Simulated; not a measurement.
# BrCl (SMILES ClBr) at 6 levels

Aim: a comparison of 6 runs (HF/STO-3G, HF/3-21G, HF/def2-SVP, PBE0/def2-SVP, B3LYP/6-31G*, PBE/def2-SVPD) of BrCl. 

Program for the calculation: unnamed code.

3 further runs of the same task are left out: 2 that didn't finish, 1 set aside as unsound or not needed.

**Experimental background.**

The values below refer to the gaseous diatomic molecule and come from reference works.

Microwave spectroscopy gives an equilibrium bond length r_e of 2.136091 ± 0.000021 Å [4]. Other compiled bond lengths are 2.138 Å [6] and 2.14 Å, the latter resting mainly on molecular spectroscopy [5]. Because r_e refers to the minimum of the potential curve, it can be compared directly with a calculated minimum, without a vibrational correction.

The energy for dissociation into gaseous Br and Cl atoms is listed as 51.5 kcal/mol at 298 K [1]. Compiled bond energies are 51.5 kcal/mol [2] and 52.1 kcal/mol [3]. The formation enthalpy at 298 K, combined with the well-known enthalpies of the atoms, leads to slightly more than 52 kcal/mol, which favours the higher figure at that temperature. A static calculation without spin–orbit coupling should give a larger well depth. Fine structure of the separated atoms, chiefly bromine, lowers the measured energy by about 4 kcal/mol, and zero-point motion lowers it by a further 0.6 kcal/mol or so. Thermal enthalpy at 298 K restores about 0.7 kcal/mol.

The standard enthalpy of formation of the gas is 14.6 kJ/mol [7], also given as 3.50 kcal/mol at 298 K [8]. At 0 K it is 5.28 kcal/mol [9]. The two temperatures involve different reference states, since bromine is liquid at 298 K and crystalline at 0 K.

The electric dipole moment has a magnitude of 0.52 D [10].

The nuclear quadrupole coupling constant eQq/h of ³⁵Cl, from hyperfine structure in the microwave rotational spectrum, is −103.6 MHz [12]; a 1955 compilation gives the same magnitude [11]. This is an early value, and later microwave work puts the magnitude roughly 1 % lower. For ⁷⁹Br the magnitude is 876.8 MHz [11].

Sources

[1] a printed reference work, on bond dissociation energies of gaseous molecules
[2] a printed reference work, on lone pairs, electronegativity and diatomic bond energies
[3] a printed reference work, on bond properties of heteronuclear diatomic molecules
[4] a printed reference work, on nuclear moments and diatomic microwave bond lengths
[5] a printed reference work, on bond energies and bond lengths of simple molecules
[6] a printed reference work, on bond force constants and lengths of diatomic molecules
[7] a printed reference work, on standard thermodynamic properties of inorganic substances
[8] a printed reference work, on thermodynamic properties of gaseous interhalogen compounds
[9] a printed reference work, on thermochemical properties of bromine and cadmium compounds
[10] a printed reference work, on molecular shape, bond polarity and dipole moments
[11] a printed reference work, on nuclear quadrupole coupling in diatomic halides
[12] a printed reference work, on nuclear quadrupole coupling constants and chemical bonding

The runs below aren't set against these values.

**1. The structure to begin with**

BrCl: 2 atoms, total charge 0, spin state singlet. As SMILES, `ClBr`. Geometry: the measured bond length.

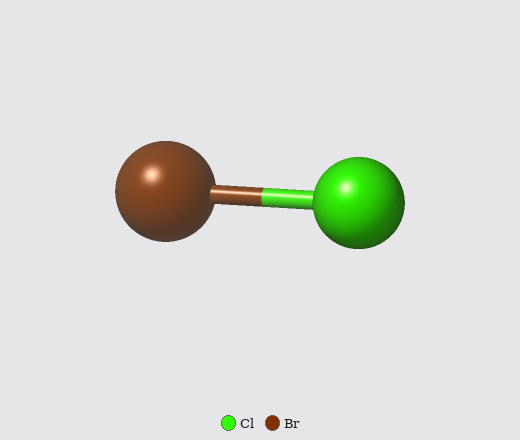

Viewed from a chosen angle; chlorine green, bromine brown.

**2. Energy and forces at HF/STO-3G (run 1)**

The input, in.yaml:

```yaml
crystal:
  periodic: [false, false, false]
  atoms:
    - {symbol: Cl, position_ang: [0.000000, 0.000000, 0.000000]}
    - {symbol: Br, position_ang: [0.000000, 0.000000, 2.136065]}
basis:
  gaussian: {orbitals: STO-3G}
accuracy: high
output: {forces: true, orbitals: {seedname: orbitals}}
hamiltonian: {xc: hf}
```

The run is started by

```sh
$ dft run in.yaml --threads 1 --pin off --max-ram 2610MiB --events-out events.jsonl --progress --plain --runs-dir runs
```

Log:

```text
Warning: RAYON_NUM_THREADS=1 ignored (pool sized by the plan → 1); use --threads N
Functional definition: HF
  name "HF"
  exchange = exact_x
  correlation = 0
370 factors; integrals over basis functions are off by at most 5.9e-9 eV
mean field evaluation 1: about -81612.8756 eV, gradient 5.8e0 eV
mean field evaluation 2: about -81612.9301 eV, gradient 5.9e0 eV
mean field evaluation 4: about -81613.1054 eV, gradient 4.4e-2 eV
mean field evaluation 8: about -81613.1053 eV, gradient 5.1e-6 eV
mean field -81613.10528899 eV, -2999.2263000206 hartree, gradient 1.0e-8 eV, S^2 0.000000; 0 other end points of the search recorded, 0 dependent functions left out
the calculation of the forces begins
reference -81613.10528899 eV, -2999.2263000206 hartree; 26, 26 occupied and 1, 1 virtual orbitals, 370 factors
Total energy: -81613.10528899 eV, -2999.2263000206 hartree
Atom 0 at     0.000000     0.000000     0.000000 Å, force    -0.000000    -0.000000    -1.149311 eV/Å
Atom 1 at     0.000000     0.000000     2.136065 Å, force     0.000000     0.000000     1.149311 eV/Å
Dipole moment:    -0.000000    -0.000000     0.242557 e Å
```

It took 0.34 s on 1 thread of Arm Neoverse V1, shared host.

**3. Energy and forces at HF/3-21G (run 2)**

The input, job.yaml:

```yaml
crystal:
  periodic: [false, false, false]
  atoms:
    - symbol: Cl
      position_ang: [0.000000, 0.000000, 0.000000]
    - symbol: Br
      position_ang: [0.000000, 0.000000, 2.136065]
basis:
  gaussian:
    orbitals: 3-21G-spherical.json
hamiltonian:
  xc: hf
accuracy: high
output:
  forces: true
  orbitals: {seedname: orbitals}
```

The basis set 3-21G is read from a file made from the Basis Set Exchange's data (not shown).

The run is started by

```sh
$ dft run job.yaml --threads 1 --pin off --max-ram 2610MiB --events-out events.jsonl --progress --plain --runs-dir runs
```

Log:

```text
Warning: RAYON_NUM_THREADS=1 ignored (pool sized by the plan → 1); use --threads N
Functional definition: HF
  name "HF"
  exchange = exact_x
  correlation = 0
540 factors; integrals over basis functions are off by at most 4.8e-9 eV
mean field evaluation 1: about -82104.6946 eV, gradient 8.3e0 eV
mean field evaluation 2: about -82104.7112 eV, gradient 8.3e0 eV
mean field evaluation 4: about -82104.9790 eV, gradient 3.1e-1 eV
mean field evaluation 8: about -82104.9786 eV, gradient 2.2e-4 eV
mean field -82104.97859461 eV, -3017.3023105988 hartree, gradient 3.2e-8 eV, S^2 0.000000; 0 other end points of the search recorded, 0 dependent functions left out
the calculation of the forces begins
reference -82104.97859461 eV, -3017.3023105988 hartree; 26, 26 occupied and 9, 9 virtual orbitals, 540 factors
Total energy: -82104.97859461 eV, -3017.3023105988 hartree
Atom 0 at     0.000000     0.000000     0.000000 Å, force    -0.000000    -0.000000    -3.939076 eV/Å
Atom 1 at     0.000000     0.000000     2.136065 Å, force     0.000000     0.000000     3.939076 eV/Å
Dipole moment:    -0.000000     0.000000     0.237300 e Å
```

It took 0.48 s on 1 thread of Arm Neoverse V1, shared host.

**4. Energy and gradient at HF/def2-SVP (run 3)**

The input, molecule.yaml:

```yaml
basis:
  gaussian:
    orbitals: def2-SVP
crystal:
  periodic: [false, false, false]
  atoms:
    - {symbol: Cl, position_ang: [0.000000, 0.000000, 0.000000]}
    - {symbol: Br, position_ang: [0.000000, 0.000000, 2.136065]}
hamiltonian:
  xc: hf
accuracy: high
output:
  forces: true
  orbitals: {seedname: orbitals}
```

The run is started by

```sh
$ dft run molecule.yaml --threads 1 --pin off --max-ram 2610MiB --events-out events.jsonl --progress --plain --runs-dir runs
```

Log:

```text
Warning: RAYON_NUM_THREADS=1 ignored (pool sized by the plan → 1); use --threads N
Functional definition: HF
  name "HF"
  exchange = exact_x
  correlation = 0
801 factors; integrals over basis functions are off by at most 4.7e-9 eV
mean field evaluation 1: about -82488.6742 eV, gradient 1.1e1 eV
mean field evaluation 2: about -82488.8391 eV, gradient 1.1e1 eV
mean field evaluation 4: about -82489.1945 eV, gradient 7.7e-1 eV
mean field evaluation 8: about -82489.2016 eV, gradient 7.1e-6 eV
mean field evaluation 16: about -82489.2016 eV, gradient 9.2e-9 eV
mean field -82489.20161331 eV, -3031.4222460999 hartree, gradient 9.9e-9 eV, S^2 0.000000; 0 other end points of the search recorded, 0 dependent functions left out
the calculation of the forces begins
reference -82489.20161331 eV, -3031.4222460999 hartree; 26, 26 occupied and 24, 24 virtual orbitals, 801 factors
Total energy: -82489.20161331 eV, -3031.4222460999 hartree
Atom 0 at     0.000000     0.000000     0.000000 Å, force     0.000000    -0.000000    -0.496211 eV/Å
Atom 1 at     0.000000     0.000000     2.136065 Å, force    -0.000000     0.000000     0.496211 eV/Å
Dipole moment:     0.000000     0.000000     0.125083 e Å
```

It took 1.6 s on 1 thread of Arm Neoverse V1, shared host.

Runs 4 to 5 aren't shown in full; the table further down has their settings and results.

**5. Energy and gradient at PBE/def2-SVPD (run 6)**

The input, molecule.yaml:

```yaml
crystal:
  periodic: [false, false, false]
  atoms:
    - {symbol: Cl, position_ang: [0.000000, 0.000000, 0.000000]}
    - {symbol: Br, position_ang: [0.000000, 0.000000, 2.136065]}
basis:
  gaussian: {orbitals: def2-SVPD}
hamiltonian: {xc: pbe}
accuracy: high
output: {forces: true, orbitals: {seedname: orbitals}}
```

The run is started by

```sh
$ dft run molecule.yaml --threads 1 --pin off --max-ram 2610MiB --events-out events.jsonl --progress --plain --runs-dir runs
```

Log, shortened:

```text
Warning: RAYON_NUM_THREADS=1 ignored (pool sized by the plan → 1); use --threads N
Functional definition: PBE
  name "PBE"
[...]
1110 factors; integrals over basis functions are off by at most 4.6e-9 eV
[...]
mean field -82540.54342034 eV, -3033.3090227076 hartree, gradient 5.2e-8 eV, S^2 0.000000; 0 other end points of the search recorded, 0 dependent functions left out
[...]
reference -82540.54342347 eV, -3033.3090228226 hartree; 26, 26 occupied and 42, 42 virtual orbitals, 1110 factors
Total energy: -82540.54342347 eV, -3033.3090228226 hartree
Atom 0 at     0.000000     0.000000     0.000000 Å, force     0.000000     0.000000    -0.986832 eV/Å
Atom 1 at     0.000000     0.000000     2.136065 Å, force     0.000000     0.000000     0.986832 eV/Å
Dipole moment:    -0.000000    -0.000000     0.098068 e Å
```

Wall time 3.6 s (1 thread of Arm Neoverse V1, shared host).

**6. Overview of the runs**

| run | level | Cartesian functions | energy (Eh) | dipole moment (D) | HOMO energy (eV) | LUMO energy (eV) | wall time |
| --- | --- | --- | --- | --- | --- | --- | --- |
| 1 | HF/STO-3G | no | -2999.226300 | 1.17 | -9.51 | 4.10 | 0.34 s |
| 2 | HF/3-21G | no | -3017.302311 | 1.14 | -11.58 | 0.29 | 0.48 s |
| 3 | HF/def2-SVP | no | -3031.422246 | 0.60 | -11.42 | 0.79 | 1.6 s |
| 4 | PBE0/def2-SVP | no | -3033.420296 | 0.52 | -8.22 | -3.23 | 3.6 s |
| 5 | B3LYP/6-31G* (Cartesian functions) | yes | -3034.052515 | 0.54 | -8.07 | -3.67 | 3.9 s |
| 6 | PBE/def2-SVPD | no | -3033.309023 | 0.47 | -7.14 | -4.60 | 3.6 s |

**7. What came out**

| quantity | value |
| --- | --- |
| run 6: total energy | -3033.30902 Eh |
| run 6: dipole moment | 0.47 D |
| run 6: HOMO energy | -7.14 eV |
| run 6: LUMO energy | -4.60 eV |
| run 6: HOMO–LUMO gap | 2.54 eV |
| run 6: largest force on an atom | 0.987 eV/Å |

The dipole moment (its size) runs from 0.47 D (PBE/def2-SVPD) to 1.17 D (HF/STO-3G). The two ends differ in method and basis. The HOMO–LUMO gap runs from 2.54 eV (PBE/def2-SVPD) to 13.61 eV (HF/STO-3G). Totals of different functionals can't be ranked against each other. In run 1 the basis is minimal, so the values are rough. All runs together took 14 s, the longest 3.9 s.
